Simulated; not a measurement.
# Sr (fcc): from the first guess to the electronic structure

Task: find the zero-pressure cell of Sr (fcc) and describe its electrons.

Program: an electronic-structure code. Level of theory: DFT r²SCAN, scalar-relativistic, plane waves, PAW (the target; the first runs use scalar-relativistic PBE). These are calculated values, not measurements.

**Experimental background.**

From a printed reference work (textbook), for a bulk crystal of Sr at 300 K: lattice constant a 6.0849 Å.

The runs below try to reproduce these values; the comparison stands at the end.

## 1. The system as given

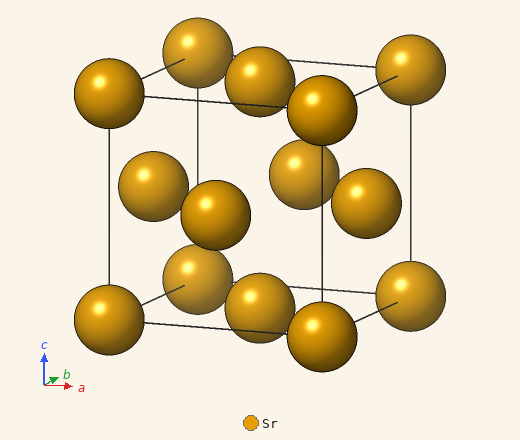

Start, viewed slightly off an axis; strontium amber. Atoms on the faces are drawn again on the opposite ones. The cell drawn here is the conventional one, which holds 4 of the cells typed in the input.

As a file:

```cif
data_structure
_symmetry_space_group_name_H-M 'P 1'
_symmetry_Int_Tables_number 1
_cell_length_a 4.2992
_cell_length_b 4.2992
_cell_length_c 4.2992
_cell_angle_alpha 60.000
_cell_angle_beta 60.000
_cell_angle_gamma 60.000
_cell_volume 56.19
loop_
_atom_site_label
_atom_site_type_symbol
_atom_site_fract_x
_atom_site_fract_y
_atom_site_fract_z
_atom_site_occupancy
Sr1 Sr 0.00000 0.00000 0.00000 1
```

## 2. The first run (PBE, 6×6×6 mesh)

File input.yaml:

```yaml
crystal:
  lattice:
    - [0.0, 3.04, 3.04]
    - [3.04, 0.0, 3.04]
    - [3.04, 3.04, 0.0]
  atoms:
    - { symbol: Sr, position: [0.0, 0.0, 0.0] }
basis:
  ecutwfc: 420
  ecutrho_ratio: 4
kpoints:
  mp_grid: { grid: [6, 6, 6] }
hamiltonian:
  xc: pbe
scf:
  occupations: { method: gaussian, width: 0.05 }
output:
  forces: true
  stress: true
  eigenvalues: true
```

Output, cut to the lines that bear on the results:

```text
Warning: RAYON_NUM_THREADS=8 ignored (pool sized by the plan → 8); use --threads N
[...]
Pseudopotentials: kind: paw
Pseudopotential: Sr, paw, valence charge 10, recommended cutoff 420 eV (normal), Sr.paw
Functional definition: PBE
[...]
Crystal: 1 atoms, lattice volume = 56.189 Å³
Basis set: ecut = 420 eV, 1067 PW (Γ), exchange–correlation on 60×60×60 points (8 copies of the dense FFT grid, shifted against one another)
Bands: 9, of which v1, the nominal top of the filled ones, is band 5 counted from 1 (4 counted from 0)
Symmetry: 48 space group operations
Space group: Fm-3m (ITA 225), of the structure as read, at distance tolerance 3.8e-5 Å
k-points: 16 of 216
[...]
SCF iter   1: F=—  HF=-3544.194066 eV  |F-HF|=—  |Δ(HF+E_count)|=         —  Δρ=6.41e-4  dr2=1.01e-4  ethr=1.77e-3  ⟨swp⟩=7.0  Hψ=1246  notcnv=0
[...]
SCF iter   6: F=-3544.194717 eV  HF=-3544.194717 eV  |F-HF|=3.50e-11  |Δ(HF+E_count)|=   4.91e-9  Δρ=9.32e-7  dr2=1.44e-10  ethr=5.40e-11  ⟨swp⟩=3.2  Hψ=658  notcnv=0
[...]
SCF converged after 6 iterations
Free energy (F): -3544.194717 eV
[...]
E sigma→0 (E₀):  -3544.191796 eV
Entropy (-TS):   -0.005844 eV (-5.844 meV/atom)
Fermi energy:    4.925212 eV
[...]
--- Forces (eV/Å), atoms counted from 1 ---
  atom   1  Sr    -0.00000000    -0.00000000     0.00000000
[...]
--- Stress (GPa, compression-positive) ---
       -0.275136      -0.000000      -0.000000
       -0.000000      -0.275136       0.000000
        0.000000      -0.000000      -0.275136
  P = ⅓ Tr σ = -0.2751 GPa (-2.751 kbar)
--- Band table (eV; the first three rows and the last of 16) ---
  k-point 0: bands = ["-31.6903", "-13.5843", "-13.5843", "-13.5843", "1.3122", "7.2580", "7.2580", "7.2580", "8.6951"]
[...]
```

It took 0.56 s on 8 threads of an x86-64 CPU, shared host; peak memory 0.38 GiB.

This gives: volume 56.189 Å³/atom, pressure -0.28 GPa, mesh gap 0.04 eV.

## 3. Volume 55.964 Å³/atom (PBE, 6×6×6 mesh)

Changes to input.yaml since step 2:

```diff
@@ -2,5 +2,5 @@
   lattice:
-    - [0.0, 3.04, 3.04]
-    - [3.04, 0.0, 3.04]
-    - [3.04, 3.04, 0.0]
+    - [0.0, 3.0359412502, 3.0359412502]
+    - [3.0359412502, 0.0, 3.0359412502]
+    - [3.0359412502, 3.0359412502, 0.0]
   atoms:
```

Output, cut to the lines that bear on the results:

```text
Warning: RAYON_NUM_THREADS=8 ignored (pool sized by the plan → 8); use --threads N
[...]
[... 3 set-up lines as earlier in the session ...]
[...]
Crystal: 1 atoms, lattice volume = 55.964 Å³
Basis set: ecut = 420 eV, 1067 PW (Γ), exchange–correlation on 60×60×60 points (8 copies of the dense FFT grid, shifted against one another)
Bands: 9, of which v1, the nominal top of the filled ones, is band 5 counted from 1 (4 counted from 0)
[... 2 set-up lines as earlier in the session ...]
k-points: 16 of 216
[...]
SCF iter   1: F=—  HF=-3544.194437 eV  |F-HF|=—  |Δ(HF+E_count)|=         —  Δρ=6.33e-4  dr2=9.96e-5  ethr=1.77e-3  ⟨swp⟩=6.9  Hψ=1242  notcnv=0
[...]
SCF iter   6: F=-3544.195073 eV  HF=-3544.195073 eV  |F-HF|=4.46e-11  |Δ(HF+E_count)|=  1.48e-10  Δρ=6.38e-7  dr2=8.09e-11  ethr=3.16e-11  ⟨swp⟩=3.1  Hψ=703  notcnv=0
[...]
SCF converged after 6 iterations
Free energy (F): -3544.195073 eV
[...]
E sigma→0 (E₀):  -3544.192144 eV
Entropy (-TS):   -0.005859 eV (-5.859 meV/atom)
Fermi energy:    4.953378 eV
[...]
--- Forces (eV/Å), atoms counted from 1 ---
  atom   1  Sr    -0.00000000    -0.00000000     0.00000000
[...]
--- Stress (GPa, compression-positive) ---
       -0.231842       0.000000       0.000000
        0.000000      -0.231842      -0.000000
        0.000000       0.000000      -0.231842
  P = ⅓ Tr σ = -0.2318 GPa (-2.318 kbar)
--- Band table (eV; the first three rows and the last of 16) ---
  k-point 0: bands = ["-31.6553", "-13.5487", "-13.5487", "-13.5487", "1.3332", "7.2896", "7.2896", "7.2896", "8.7330"]
[...]
```

It took 0.56 s on 8 threads of an x86-64 CPU, shared host; peak memory 0.38 GiB.

In short: volume 55.964 Å³/atom, pressure -0.23 GPa, mesh gap 0.03 eV.

## 4. Stepping to 54.839 Å³/atom (PBE, 6×6×6 mesh)

Changes to input.yaml since step 3:

```diff
@@ -2,5 +2,5 @@
   lattice:
-    - [0.0, 3.0359412502, 3.0359412502]
-    - [3.0359412502, 0.0, 3.0359412502]
-    - [3.0359412502, 3.0359412502, 0.0]
+    - [0.0, 3.0154540381, 3.0154540381]
+    - [3.0154540381, 0.0, 3.0154540381]
+    - [3.0154540381, 3.0154540381, 0.0]
   atoms:
```

Output, cut to the lines that bear on the results:

```text
Warning: RAYON_NUM_THREADS=8 ignored (pool sized by the plan → 8); use --threads N
[...]
[... 3 set-up lines as earlier in the session ...]
[...]
Crystal: 1 atoms, lattice volume = 54.839 Å³
Basis set: ecut = 420 eV, 1067 PW (Γ), exchange–correlation on 60×60×60 points (8 copies of the dense FFT grid, shifted against one another)
Bands: 9, of which v1, the nominal top of the filled ones, is band 5 counted from 1 (4 counted from 0)
[... 2 set-up lines as earlier in the session ...]
k-points: 16 of 216
[...]
SCF iter   1: F=—  HF=-3544.195132 eV  |F-HF|=—  |Δ(HF+E_count)|=         —  Δρ=6.72e-4  dr2=1.48e-4  ethr=1.77e-3  ⟨swp⟩=6.7  Hψ=1263  notcnv=0
[...]
SCF iter   6: F=-3544.195902 eV  HF=-3544.195902 eV  |F-HF|=2.05e-11  |Δ(HF+E_count)|=  9.21e-10  Δρ=6.84e-7  dr2=2.21e-10  ethr=8.53e-11  ⟨swp⟩=3.4  Hψ=605  notcnv=0
[...]
SCF converged after 6 iterations
Free energy (F): -3544.195902 eV
[...]
E sigma→0 (E₀):  -3544.192942 eV
Entropy (-TS):   -0.005920 eV (-5.920 meV/atom)
Fermi energy:    5.097351 eV
[...]
--- Forces (eV/Å), atoms counted from 1 ---
  atom   1  Sr    -0.00000000    -0.00000000     0.00000000
[...]
--- Stress (GPa, compression-positive) ---
        0.000090       0.000000       0.000000
       -0.000000       0.000090      -0.000000
       -0.000000       0.000000       0.000090
  P = ⅓ Tr σ = 0.0001 GPa (0.001 kbar)
--- Band table (eV; the first three rows and the last of 16) ---
  k-point 0: bands = ["-31.4768", "-13.3669", "-13.3669", "-13.3669", "1.4416", "7.4510", "7.4510", "7.4510", "8.9264"]
[...]
```

Wall time 0.49 s (8 threads of an x86-64 CPU, shared host); peak memory 0.38 GiB.

Result: volume 54.839 Å³/atom, pressure 0.00 GPa, gap on the mesh 0.03 eV.

## 5. First run at r²SCAN

Changes to input.yaml since step 4:

```diff
@@ -8,8 +8,8 @@
 basis:
-  ecutwfc: 420
+  ecutwfc: 500
   ecutrho_ratio: 4
 kpoints:
-  mp_grid: { grid: [6, 6, 6] }
+  mp_grid: { grid: [12, 12, 12] }
 hamiltonian:
-  xc: pbe
+  xc: r2scan
 scf:
```

Output, cut to the lines that bear on the results:

```text
Warning: RAYON_NUM_THREADS=8 ignored (pool sized by the plan → 8); use --threads N
[...]
[... 1 set-up line as earlier in the session ...]
Pseudopotential: Sr, paw, valence charge 10, recommended cutoff 500 eV (meta_gga), Sr.paw
Functional definition: r2SCAN
[...]
Crystal: 1 atoms, lattice volume = 54.839 Å³
Basis set: ecut = 500 eV, 1411 PW (Γ), exchange–correlation on 128×128×128 points (64 copies of the dense FFT grid, shifted against one another)
Bands: 9, of which v1, the nominal top of the filled ones, is band 5 counted from 1 (4 counted from 0)
[... 2 set-up lines as earlier in the session ...]
k-points: 72 of 1728
[...]
SCF iter   1: F=—  HF=-3555.086865 eV  |F-HF|=—  |Δ(HF+E_count)|=         —  Δρ=2.74e-3  dr2=6.27e-3  dr2_τ=2.14e-3  ethr=1.77e-3  ⟨swp⟩=6.8  Hψ=5970  notcnv=0
[...]
SCF iter   7: F=-3555.109722 eV  HF=-3555.109722 eV  |F-HF|=4.87e-9  |Δ(HF+E_count)|=   4.07e-7  Δρ=5.28e-6  dr2=4.79e-9  dr2_τ=5.84e-10  ethr=1.00e-9  ⟨swp⟩=7.0  Hψ=3690  notcnv=0
[...]
SCF converged after 7 iterations
Free energy (F): -3555.109722 eV
[...]
E sigma→0 (E₀):  -3555.108342 eV
Entropy (-TS):   -0.002760 eV (-2.760 meV/atom)
Fermi energy:    5.096331 eV
[...]
--- Forces (eV/Å), atoms counted from 1 ---
  atom   1  Sr    -0.00000000    -0.00000000    -0.00000000
[...]
--- Stress (GPa, compression-positive) ---
        0.381247       0.000000       0.000000
        0.000000       0.381247       0.000000
       -0.000000       0.000000       0.381247
  P = ⅓ Tr σ = 0.3812 GPa (3.812 kbar)
--- Band table (eV; the first three rows and the last of 72) ---
  k-point 0: bands = ["-32.8240", "-14.0829", "-14.0829", "-14.0829", "1.2606", "7.8320", "7.8320", "7.8320", "9.3885"]
[...]
```

Wall time 1.6 s (8 threads of an x86-64 CPU, shared host); peak memory 0.57 GiB.

In short: volume 54.839 Å³/atom, pressure 0.38 GPa, metallic.

## 6. Volume 55.058 Å³/atom

Changes to input.yaml since step 5:

```diff
@@ -2,5 +2,5 @@
   lattice:
-    - [0.0, 3.0154540381, 3.0154540381]
-    - [3.0154540381, 0.0, 3.0154540381]
-    - [3.0154540381, 3.0154540381, 0.0]
+    - [0.0, 3.0194692946, 3.0194692946]
+    - [3.0194692946, 0.0, 3.0194692946]
+    - [3.0194692946, 3.0194692946, 0.0]
   atoms:
```

Output, cut to the lines that bear on the results:

```text
Warning: RAYON_NUM_THREADS=8 ignored (pool sized by the plan → 8); use --threads N
[...]
[... 3 set-up lines as earlier in the session ...]
[...]
Crystal: 1 atoms, lattice volume = 55.058 Å³
Basis set: ecut = 500 eV, 1411 PW (Γ), exchange–correlation on 128×128×128 points (64 copies of the dense FFT grid, shifted against one another)
Bands: 9, of which v1, the nominal top of the filled ones, is band 5 counted from 1 (4 counted from 0)
[... 2 set-up lines as earlier in the session ...]
k-points: 72 of 1728
[...]
SCF iter   1: F=—  HF=-3555.087584 eV  |F-HF|=—  |Δ(HF+E_count)|=         —  Δρ=2.73e-3  dr2=6.28e-3  dr2_τ=2.11e-3  ethr=1.77e-3  ⟨swp⟩=6.8  Hψ=5971  notcnv=0
[...]
SCF iter   7: F=-3555.110213 eV  HF=-3555.110213 eV  |F-HF|=5.12e-9  |Δ(HF+E_count)|=   4.13e-7  Δρ=5.56e-6  dr2=5.52e-9  dr2_τ=6.49e-10  ethr=1.00e-9  ⟨swp⟩=7.0  Hψ=3671  notcnv=0
[...]
SCF converged after 7 iterations
Free energy (F): -3555.110213 eV
[...]
E sigma→0 (E₀):  -3555.108811 eV
Entropy (-TS):   -0.002803 eV (-2.803 meV/atom)
Fermi energy:    5.068017 eV
[...]
--- Forces (eV/Å), atoms counted from 1 ---
  atom   1  Sr    -0.00000000    -0.00000000     0.00000000
[...]
--- Stress (GPa, compression-positive) ---
        0.335106       0.000000       0.000000
        0.000000       0.335106       0.000000
        0.000000       0.000000       0.335106
  P = ⅓ Tr σ = 0.3351 GPa (3.351 kbar)
--- Band table (eV; the first three rows and the last of 72) ---
  k-point 0: bands = ["-32.8600", "-14.1196", "-14.1196", "-14.1196", "1.2387", "7.7995", "7.7995", "7.7995", "9.3500"]
[...]
```

It took 1.9 s on 8 threads of an x86-64 CPU, shared host; peak memory 0.57 GiB.

Result: volume 55.058 Å³/atom, pressure 0.34 GPa, a metal on this mesh.

## 7. Stepping to 56.813 Å³/atom

Changes to input.yaml since step 6:

```diff
@@ -2,5 +2,5 @@
   lattice:
-    - [0.0, 3.0194692946, 3.0194692946]
-    - [3.0194692946, 0.0, 3.0194692946]
-    - [3.0194692946, 3.0194692946, 0.0]
+    - [0.0, 3.0512061252, 3.0512061252]
+    - [3.0512061252, 0.0, 3.0512061252]
+    - [3.0512061252, 3.0512061252, 0.0]
   atoms:
```

Output, cut to the lines that bear on the results:

```text
Warning: RAYON_NUM_THREADS=8 ignored (pool sized by the plan → 8); use --threads N
[...]
[... 3 set-up lines as earlier in the session ...]
[...]
Crystal: 1 atoms, lattice volume = 56.813 Å³
Basis set: ecut = 500 eV, 1459 PW (Γ), exchange–correlation on 128×128×128 points (64 copies of the dense FFT grid, shifted against one another)
Bands: 9, of which v1, the nominal top of the filled ones, is band 5 counted from 1 (4 counted from 0)
[... 2 set-up lines as earlier in the session ...]
k-points: 72 of 1728
[...]
SCF iter   1: F=—  HF=-3555.090636 eV  |F-HF|=—  |Δ(HF+E_count)|=         —  Δρ=2.64e-3  dr2=6.20e-3  dr2_τ=2.05e-3  ethr=1.77e-3  ⟨swp⟩=6.8  Hψ=5972  notcnv=0
[...]
SCF iter   7: F=-3555.111941 eV  HF=-3555.111941 eV  |F-HF|=3.77e-9  |Δ(HF+E_count)|=   3.23e-7  Δρ=5.66e-6  dr2=6.08e-9  dr2_τ=6.04e-10  ethr=1.00e-9  ⟨swp⟩=7.0  Hψ=3699  notcnv=0
[...]
SCF converged after 7 iterations
Free energy (F): -3555.111941 eV
[...]
E sigma→0 (E₀):  -3555.110491 eV
Entropy (-TS):   -0.002901 eV (-2.901 meV/atom)
Fermi energy:    4.849713 eV
[...]
--- Forces (eV/Å), atoms counted from 1 ---
  atom   1  Sr    -0.00000000     0.00000000    -0.00000000
[...]
--- Stress (GPa, compression-positive) ---
       -0.014975       0.000000      -0.000000
        0.000000      -0.014975       0.000000
       -0.000000      -0.000000      -0.014975
  P = ⅓ Tr σ = -0.0150 GPa (-0.150 kbar)
--- Band table (eV; the first three rows and the last of 72) ---
  k-point 0: bands = ["-33.1406", "-14.4045", "-14.4045", "-14.4045", "1.0706", "7.5472", "7.5472", "7.5472", "9.0516"]
[...]
```

Run time: 1.9 s. Hardware: 8 threads of an x86-64 CPU, shared host; peak memory 0.57 GiB.

This gives: volume 56.813 Å³/atom, pressure -0.01 GPa, no gap.

## 8. The volume search in one table

| step | level | mesh | relaxed | volume (Å³/atom) | pressure (GPa) |
| --- | --- | --- | --- | --- | --- |
| 2 | PBE | 6×6×6 | nothing | 56.189 | -0.28 |
| 3 | PBE | 6×6×6 | nothing | 55.964 | -0.23 |
| 4 | PBE | 6×6×6 | nothing | 54.839 | 0.00 |
| 5 | r²SCAN | 12×12×12 | nothing | 54.839 | 0.38 |
| 6 | r²SCAN | 12×12×12 | nothing | 55.058 | 0.34 |
| 7 | r²SCAN | 12×12×12 | nothing | 56.813 | -0.01 |

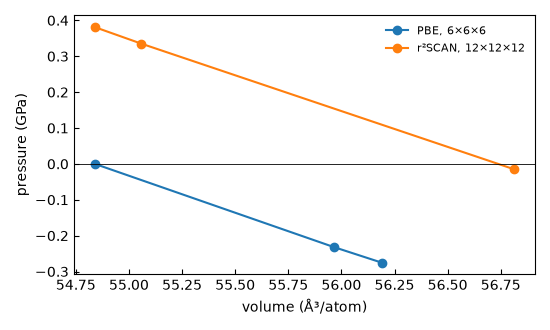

Pressure against volume, run by run.

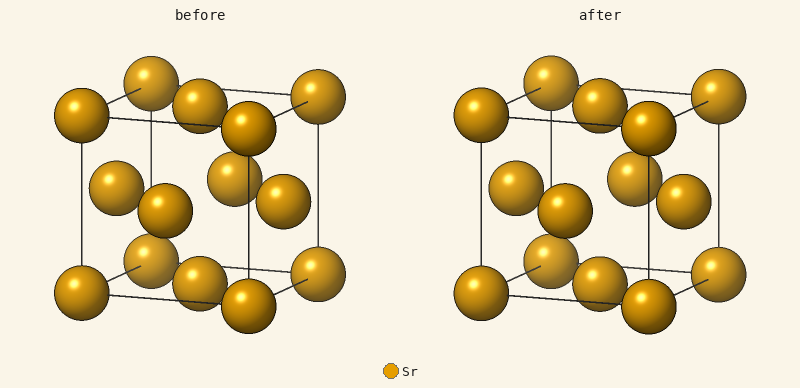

The structure before (left) and after (right), at one scale. Drawn in the start's conventional cell.

How the cell compares, before and after:

| cell as typed | before | after | change |
| --- | --- | --- | --- |
| a (Å) | 4.299 | 4.315 | +0.4 % |
| b (Å) | 4.299 | 4.315 | +0.4 % |
| c (Å) | 4.299 | 4.315 | +0.4 % |
| volume (Å³/atom) | 56.189 | 56.813 | +1.1 % |
| shortest distance (Å) | 4.299 | 4.315 | +0.4 % |
| space group | Fm-3m | Fm-3m | same |

## 9. Bands and density of states at the final cell

Changes to input.yaml since step 7:

```diff
@@ -12,2 +12,7 @@
   mp_grid: { grid: [12, 12, 12] }
+  band_path:
+    path:
+      - [[0.0, 0.0, 0.0], [0.5, 0.0, 0.5], [0.625, 0.25, 0.625]]
+      - [[0.375, 0.375, 0.75], [0.0, 0.0, 0.0], [0.5, 0.5, 0.5], [0.5, 0.25, 0.75], [0.5, 0.0, 0.5]]
+    npoints: 14
 hamiltonian:
@@ -16,2 +21,3 @@
   occupations: { method: gaussian, width: 0.05 }
+  n_extra_bands: 10
 output:
@@ -20 +26,4 @@
   eigenvalues: true
+  populations: true
+  dos: { projected: true, de: 0.02, nscf_kmesh: { grid: [18, 18, 18] } }
+  bader: false
```

Output, cut to the lines that bear on the results:

```text
Warning: RAYON_NUM_THREADS=8 ignored (pool sized by the plan → 8); use --threads N
scf.n_extra_bands = 10 over 5 filled bands (N_el = 10.0): the run solves 15 bands
[...]
[... 3 set-up lines as earlier in the session ...]
[...]
Crystal: 1 atoms, lattice volume = 56.813 Å³
Basis set: ecut = 500 eV, 1459 PW (Γ), exchange–correlation on 128×128×128 points (64 copies of the dense FFT grid, shifted against one another)
Bands: 15, of which v1, the nominal top of the filled ones, is band 5 counted from 1 (4 counted from 0)
[... 2 set-up lines as earlier in the session ...]
k-points: 72 of 1728
[...]
NSCF: frozen V_eff on 86 k-points
NSCF: frozen V_eff on 195 k-points
SCF converged after 7 iterations
Free energy (F): -3555.111941 eV
[...]
E sigma→0 (E₀):  -3555.110490 eV
Entropy (-TS):   -0.002902 eV (-2.902 meV/atom)
Fermi energy:    4.849692 eV
[...]
--- Forces (eV/Å), atoms counted from 1 ---
  atom   1  Sr    -0.00000000     0.00000000     0.00000000
[...]
--- Stress (GPa, compression-positive) ---
       -0.015103       0.000000       0.000000
        0.000000      -0.015103      -0.000000
       -0.000000      -0.000000      -0.015103
  P = ⅓ Tr σ = -0.0151 GPa (-0.151 kbar)
--- Band table (eV; the first three rows and the last of 72) ---
  k-point 0: bands = ["-33.1410", "-14.4048", "-14.4048", "-14.4048", "1.0706", "7.5471", "7.5471", "7.5471", "9.0515", "9.0515", "12.1886", "14.3797", "14.3797", "14.3797", "16.3416"]
[...]
--- Löwdin populations: 1 site ---
  site symbol       q [e]
     0     Sr      9.5131
  spilling = 0.048694 (of n_electrons = 10.000000)
```

It took 5.3 s on 8 threads of an x86-64 CPU, shared host; peak memory 0.59 GiB.

Read off: volume 56.813 Å³/atom, pressure -0.02 GPa, a metal on this mesh.

From the band file, the three levels under and over the Fermi level at the path's corners (eV, zero at the Fermi level):

| point | filled | empty |
| --- | --- | --- |
| Γ | -3.78 | 2.70 2.70 2.70 |
| X | -0.55 | 0.54 0.98 5.25 |
| U | -0.03 | 0.36 0.84 3.72 |
| K | -0.03 | 0.36 0.84 3.72 |
| L | -1.04 -0.07 | 2.50 2.50 5.25 |
| W |  | 0.14 0.70 0.70 |

Where fewer filled levels are listed, the next ones belong to bands that lie wholly more than 9 eV under the Fermi level.

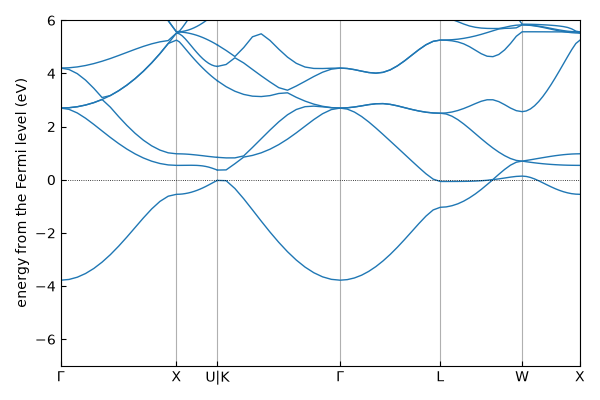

Bands along the path. Levels are joined in order of energy over 14 intervals a leg, so crossings can look like kinks. Deeper bands lie below the window.

Counts of states by energy window, in eV from the Fermi level:

| from | to | total | Sr 5s |
| --- | --- | --- | --- |
| -7 | -6 | 0.00 | 0.00 |
| -6 | -5 | 0.00 | 0.00 |
| -5 | -4 | 0.00 | 0.00 |
| -4 | -3 | 0.10 | 0.10 |
| -3 | -2 | 0.33 | 0.31 |
| -2 | -1 | 0.58 | 0.52 |
| -1 | 0 | 0.90 | 0.56 |
| 0 | 1 | 1.78 | 0.10 |
| 1 | 2 | 1.54 | 0.02 |
| 2 | 3 | 1.32 | 0.02 |
| 3 | 4 | 1.81 | 0.04 |
| 4 | 5 | 1.89 | 0.07 |
| 5 | 6 | 2.21 | 0.11 |

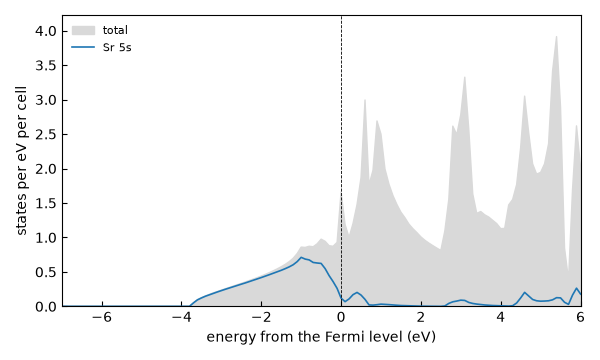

Total and projected density of states, in bins of 0.1 eV; states under -7 eV are not shown.

The projection uses the shells of the potentials' files: it has no valence p orbitals on Sr, nor d on Sr, so such weight is missing from the shares.

## 10. What came out

| quantity | value |
| --- | --- |
| space group | Fm-3m (No. 225) |
| conventional cell | a = 6.102 Å, b = 6.102 Å, c = 6.102 Å, α = 90.00°, β = 90.00°, γ = 90.00° |
| volume | 56.813 Å³/atom |
| pressure | -0.02 GPa |
| gap | none (metal) |
| states at the Fermi level | 1.9 per eV per cell |

In words: Over the 6 runs shown the cell moved from 56.19 to 56.81 Å³/atom, a change of +1.1 %, where the pressure is zero within 0.02 GPa. r²SCAN puts the volume about 4 % above the PBE estimate, which also had a coarser mesh. There is no gap at this level of theory. A measured lattice constant a of Sr is 6.0849 Å (300 K; a printed reference work (textbook)); the calculated 6.102 Å misses it by +0.3 %. The calculation is for 0 K without zero-point motion.
